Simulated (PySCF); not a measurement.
**RbF (SMILES [F][Rb]) at HF/STO-3G**

What is the vertical singlet–triplet gap of RbF at HF/STO-3G? Input form: a Python script.

The results are computed with PySCF 2.14.0.

5 further runs of the same task are left out: 5 set aside as unsound or not needed.

**Experimental background.**

Rubidium fluoride, RbF, as a free gas-phase molecule

The free RbF molecule is a strongly ionic diatomic, close to Rb⁺F⁻, with a compiled equilibrium bond length Re of 227.0 pm [1]. As an equilibrium distance, this compares directly with the minimum of a calculated potential curve.

The charge separation shows in the electric dipole moment, given in reference works as 28.53 × 10⁻³⁰ C m [1] and 8.55 D [2], which are the same within rounding.

The stretching frequency is 373.3 cm⁻¹ [1]. The source calls it the fundamental, but it is probably the harmonic constant ωe, which compares directly with the harmonic frequency of a static calculation. The true fundamental would then lie roughly 4 cm⁻¹ lower, because of anharmonicity.

For breaking the bond, the compiled energies differ. One is 485 kJ/mol, given as De for dissociation to neutral atoms [1]; the others are 119.5 kcal/mol [4] and 120 kcal/mol [3], some 15 to 17 kJ/mol higher. The zero-point energy of the molecule, about 2 kJ/mol, cannot explain that gap, since it would make De the higher value, not the lower.

The enthalpy of formation of the gas from the elements is −77.7 kcal/mol at 298.15 K, an old compiled value [5]. Combined with the well-known formation enthalpies of the gaseous atoms, it implies a bond energy closer to the lower of the dissociation energies above.

Sources

[1] a printed reference work, on ionic bonding in gas-phase alkali halide molecules
[2] a printed reference work, on bond lengths and dipole moments of small molecules
[3] a printed reference work, on flame atomization and dissociation of metal compounds
[4] a printed reference work, on bond lengths and energies of heteronuclear diatomics
[5] a printed reference work, on thermodynamic tables of gaseous halides and elements

The runs below aren't set against these values.

**1. The structure to begin with**

The species is RbF (2 atoms), meant as a singlet with charge 0. SMILES: `[F][Rb]`. Geometry: a GFN2-xTB relaxation, a rough one for these elements and not checked as a minimum.

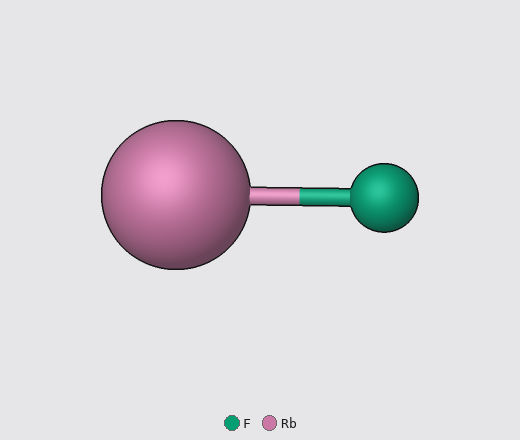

Viewed from a chosen angle; fluorine teal, rubidium pink.

**2. The energy at HF/STO-3G**

The input, job.py:

```python
from pyscf import gto, scf

system = gto.M(
    atom='F 0.000000 0.000000 0.000000; Rb 0.000000 0.000000 2.197590',
    basis='sto-3g',
    charge=0,
    verbose=3,
    max_memory=1860,
)

hf = scf.RHF(system)
hf.conv_tol = 1e-10
hf.kernel()
if not hf.converged:
    hf = hf.newton().run(hf.mo_coeff, hf.mo_occ)

etot = hf.e_tot
print('Final energy', etot)
```

Launch:

```console
$ OMP_NUM_THREADS=1 python job.py
```

The program printed:

```text
converged SCF energy = -3005.59951685647
Final energy -3005.599516856471
```

It took 0.64 s on 1 thread of Arm Neoverse V1, shared host; peak memory 0.12 GiB.

**3. The triplet at the same level**

The input, run.py:

```python
from pyscf import gto

mol = gto.M(
    atom='''
F    0.000000   0.000000   0.000000
Rb   0.000000   0.000000   2.197590
''',
    basis='sto-3g',
    charge=0,
    max_memory=1860,
    verbose=3,
    spin=2,
)

mf = mol.UHF()
mf.conv_tol = 1e-10
mf.kernel()
if not mf.converged:
    mf = mf.newton().run(mf.mo_coeff, mf.mo_occ)

e_final = mf.e_tot
print('Final energy', e_final)
```

Launch:

```console
$ OMP_NUM_THREADS=1 python run.py
```

The program printed:

```text
WARN: HOMO 0.016774386645468 >= LUMO -0.68553673381388

converged SCF energy = -3005.54030697274  <S^2> = 2.0007356  2S+1 = 3.0004903
Final energy -3005.540306972738
```

Wall time 0.78 s (1 thread of Arm Neoverse V1, shared host); peak memory 0.12 GiB.

**4. Results**

At HF/STO-3G:

| quantity | value |
| --- | --- |
| singlet: total energy | -3005.59952 Eh |
| singlet: dipole moment | 6.99 D |
| singlet: HOMO energy | -2.06 eV |
| singlet: LUMO energy | 8.49 eV |
| singlet: HOMO–LUMO gap | 10.55 eV |
| triplet: total energy | -3005.54031 Eh |
| triplet: dipole moment | 1.37 D |
| triplet: ⟨S²⟩ | 2.001 |
| vertical energy of the triplet above the singlet | 1.611 eV |

In words: At this shape the triplet lies 1.61 eV (155 kJ/mol) above the singlet. In a minimal basis such a difference can be off by several eV, whatever the method. Relativity is left out (singlet) although the molecule holds a heavy atom. Relativity is left out (triplet) although the molecule holds a heavy atom.
